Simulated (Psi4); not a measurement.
# B3LYP/def2-TZVP (sweep point 8) run of BrF (bromine fluoride)

What is the energy change on altering one bond length of BrF (bromine fluoride) at B3LYP/def2-TZVP (sweep point 8)? 

Program for the calculation: Psi4 1.11.

**Experimental background.**

All values here are compiled ones for gaseous BrF, better suited to checking a calculation broadly than to fine tests.

The bond length is given as 1.76 Å, mainly from molecular spectroscopy [4], and as 1.7556 Å [5]. The second is an older value, slightly below the usual equilibrium length of 1.76 Å, so its last two digits should carry little weight.

The bond dissociation energy is 59.4 kcal/mol at 298 K [9]. The same figure recurs elsewhere [10][11] and counts once; it is old, and some later compilations give more. A static calculation without spin-orbit coupling should come out roughly 4 kcal/mol higher, mostly because of the splitting in atomic bromine. Zero-point energy, about 1 kcal/mol, is nearly cancelled by the thermal correction to 298 K.

The formation enthalpy is −58.6 kJ/mol at 298.15 K [1], −12.1 ± 0.4 kcal/mol (about −51 kJ/mol) at 0 K [3], and −93.8 kJ/mol in another compilation [2]. The first two agree once the heat content of the elements, chiefly condensed bromine, is allowed for. Combined with the enthalpies of the gaseous atoms, −58.6 kJ/mol also reproduces the dissociation energy above, whereas −93.8 kJ/mol would require a bond stronger by some 35 kJ/mol and is doubtful.

The dipole moment is listed as 1.42 D [6] and 1.29 D [7]. The lower figure is an old microwave value, and later measurements support the higher.

The ⁷⁹Br quadrupole coupling is 1089.0 MHz in magnitude [8], an old value that tests the size of the computed field gradient but not its sign.

Sources

[1] a printed reference work, on standard electrode potentials and thermochemical data tables
[2] a printed reference work, on standard thermodynamic properties of inorganic substances
[3] a printed reference work, on enthalpies of formation of small gas molecules
[4] a printed reference work, on bond energies and bond lengths of simple molecules
[5] a printed reference work, on bond force constants and lengths of diatomic molecules
[6] a printed reference work, on molecular shape, bond polarity and dipole moments
[7] a printed reference work, on preparation and properties of halogen fluorides
[8] a printed reference work, on nuclear quadrupole coupling in diatomic halides
[9] a printed reference work, on bond dissociation energies of gaseous molecules
[10] a printed reference work, on lone pairs, electronegativity and diatomic bond energies
[11] a printed reference work, on thermodynamic properties of gaseous interhalogen compounds

This is context; the session makes no direct comparison.

## 1. Starting point

The species is BrF (2 atoms), meant as a singlet with charge 0. As SMILES, `FBr`. Geometry: relaxed at PBE0-D4/def2-TZVP.

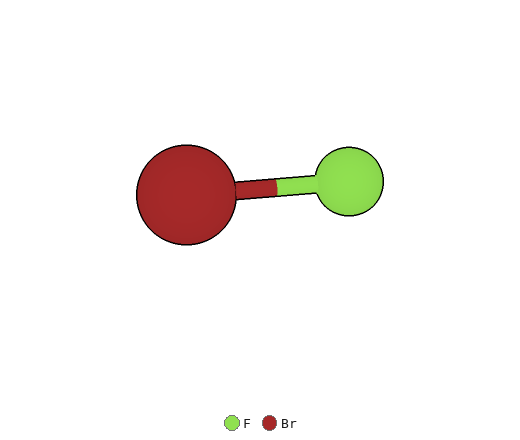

Viewed from a chosen angle; fluorine green, bromine red.

## 2. A single-point energy at B3LYP/def2-TZVP (sweep point 8)

The input, input.dat:

```
memory 1.6 GB

molecule geom {
  0 1
  F      0.000000     0.000000     0.023210
  Br     0.000000     0.000000     1.776730
  units angstrom
  symmetry c1
}

set reference rks
set puream true
set scf_type pk
set dft_radial_points 99
set dft_spherical_points 590

energy('b3lyp/def2-TZVP')
print_variables()
```

Command:

```sh
$ psi4 input.dat output.dat -n 1
```

output.dat:

```text
[...]
  Running in c1 symmetry.
[...]
  Nuclear repulsion =   95.060690132447888
[...]
  Multiplicity = 1
[...]
  Nalpha       = 22
  Nbeta        = 22
[...]
    Number of basis functions: 79
[...]
   @RKS iter   1: -2673.73258389810053   -1.35579e+00   1.84921e-02 ADIIS/DIIS
[...]
   @RKS iter   8: -2674.00828741368741   -8.59291e-09   1.21502e-07 DIIS
[...]
    Orbital Energies [Eh]
    ---------------------
    Doubly Occupied:
       1A   -482.930754     2A    -62.576669     3A    -56.395446
       4A    -56.388261     5A    -56.388261     6A    -24.718251
       7A     -8.767028     8A     -6.603949     9A     -6.581322
      10A     -6.581322    11A     -2.716800    12A     -2.710431
      13A     -2.710431    14A     -2.692470    15A     -2.692470
      16A     -1.217242    17A     -0.799380    18A     -0.514846
      19A     -0.471035    20A     -0.471035    21A     -0.315426
      22A     -0.315426
[...]
  @RKS Final Energy: -2674.00828741368741
   => Energetics <=
    Nuclear Repulsion Energy =             95.0606901324478883
    One-Electron Energy =               -3909.4716306616073780
    Two-Electron Energy =                1222.2654406142562493
    DFT Exchange-Correlation Energy =     -81.8627874987835895
    Empirical Dispersion Energy =           0.0000000000000000
    VV10 Nonlocal Energy =                  0.0000000000000000
    Total Energy =                      -2674.0082874136874125
[...]
 Multipole Moments:
 ------------------------------------------------------------------------------------
     Multipole            Electronic (a.u.)      Nuclear  (a.u.)        Total (a.u.)
 ------------------------------------------------------------------------------------
 L = 1.  Multiply by 2.5417464519 to convert [e a0] to [Debye]
 Dipole X            :         -0.0000000            0.0000000           -0.0000000
 Dipole Y            :          0.0000000            0.0000000            0.0000000
 Dipole Z            :          2.0850903           -1.5337389            0.5513514
 Magnitude           :                                                    0.5513514
[...]
```

Run time: 6.3 s. Hardware: 1 thread of Intel Xeon at 2.70GHz, shared host; peak memory 0.53 GiB.

## 3. The distorted shape at the same level

The input, input.inp:

```
memory 1.6 GB

molecule system {
  F      0.000000     0.000000    -0.853570
  Br     0.000000     0.000000     1.776730
  symmetry c1
}

set basis def2-TZVP
set reference rks
set puream true
set scf_type pk
set dft_radial_points 99
set dft_spherical_points 590

e_tot = energy('b3lyp')
print_variables()
```

Command:

```sh
$ psi4 -i input.inp -o input.out -n 1
```

input.out:

```text
[...]
  Running in c1 symmetry.
[...]
  Nuclear repulsion =   63.373311546610658
[...]
  Multiplicity = 1
[...]
  Nalpha       = 22
  Nbeta        = 22
[...]
    Number of basis functions: 79
[...]
   @RKS iter   1: -2673.56375150954500   -1.53359e+00   1.86622e-02 ADIIS/DIIS
[...]
   @RKS iter  11: -2673.91071824205846   -6.77346e-09   1.57888e-07 DIIS
[...]
    Orbital Energies [Eh]
    ---------------------
    Doubly Occupied:
       1A   -482.963348     2A    -62.608695     3A    -56.427954
       4A    -56.420200     5A    -56.420200     6A    -24.696782
       7A     -8.797021     8A     -6.634630     9A     -6.610953
      10A     -6.610953    11A     -2.746703    12A     -2.740573
      13A     -2.740573    14A     -2.721928    15A     -2.721928
      16A     -1.123453    17A     -0.826476    18A     -0.416575
      19A     -0.399394    20A     -0.399394    21A     -0.360209
      22A     -0.360209
[...]
  @RKS Final Energy: -2673.91071824205846
   => Energetics <=
    Nuclear Repulsion Energy =             63.3733115466106582
    One-Electron Energy =               -3845.6042418132883540
    Two-Electron Energy =                1190.0561829791863602
    DFT Exchange-Correlation Energy =     -81.7359709545669659
    Empirical Dispersion Energy =           0.0000000000000000
    VV10 Nonlocal Energy =                  0.0000000000000000
    Total Energy =                      -2673.9107182420584650
[...]
 Multipole Moments:
 ------------------------------------------------------------------------------------
     Multipole            Electronic (a.u.)      Nuclear  (a.u.)        Total (a.u.)
 ------------------------------------------------------------------------------------
 L = 1.  Multiply by 2.5417464519 to convert [e a0] to [Debye]
 Dipole X            :         -0.0000000            0.0000000           -0.0000000
 Dipole Y            :          0.0000000            0.0000000            0.0000000
 Dipole Z            :          3.5153793           -2.3006258            1.2147534
 Magnitude           :                                                    1.2147534
[...]
```

Run time: 6.3 s. Hardware: 1 thread of Intel Xeon at 2.70GHz, shared host; peak memory 0.5 GiB.

## 4. Results

Level: B3LYP/def2-TZVP (sweep point 8).

| quantity | value |
| --- | --- |
| first shape: total energy | -2674.00829 Eh |
| first shape: dipole moment | 1.40 D |
| first shape: HOMO energy | -8.58 eV |
| first shape: LUMO energy | -3.64 eV |
| first shape: HOMO–LUMO gap | 4.94 eV |
| distorted shape: total energy | -2673.91072 Eh |
| distorted shape: dipole moment | 3.09 D |
| distorted shape: HOMO energy | -9.80 eV |
| distorted shape: LUMO energy | -7.93 eV |
| distorted shape: HOMO–LUMO gap | 1.87 eV |
| energy change with the F1–Br2 bond stretched from 1.754 to 2.630 Å | 2.655 eV |

One bond (distorted shape) is far stretched, which a spin-restricted single reference describes badly; a broken-symmetry solution may lie lower. With the F1–Br2 bond stretched from 1.754 to 2.630 Å the energy rises by 2.65 eV (61 kcal/mol). The first shape isn't relaxed at this level, so the change isn't measured from a minimum. A restricted reference can't describe the breaking bond well at this length.
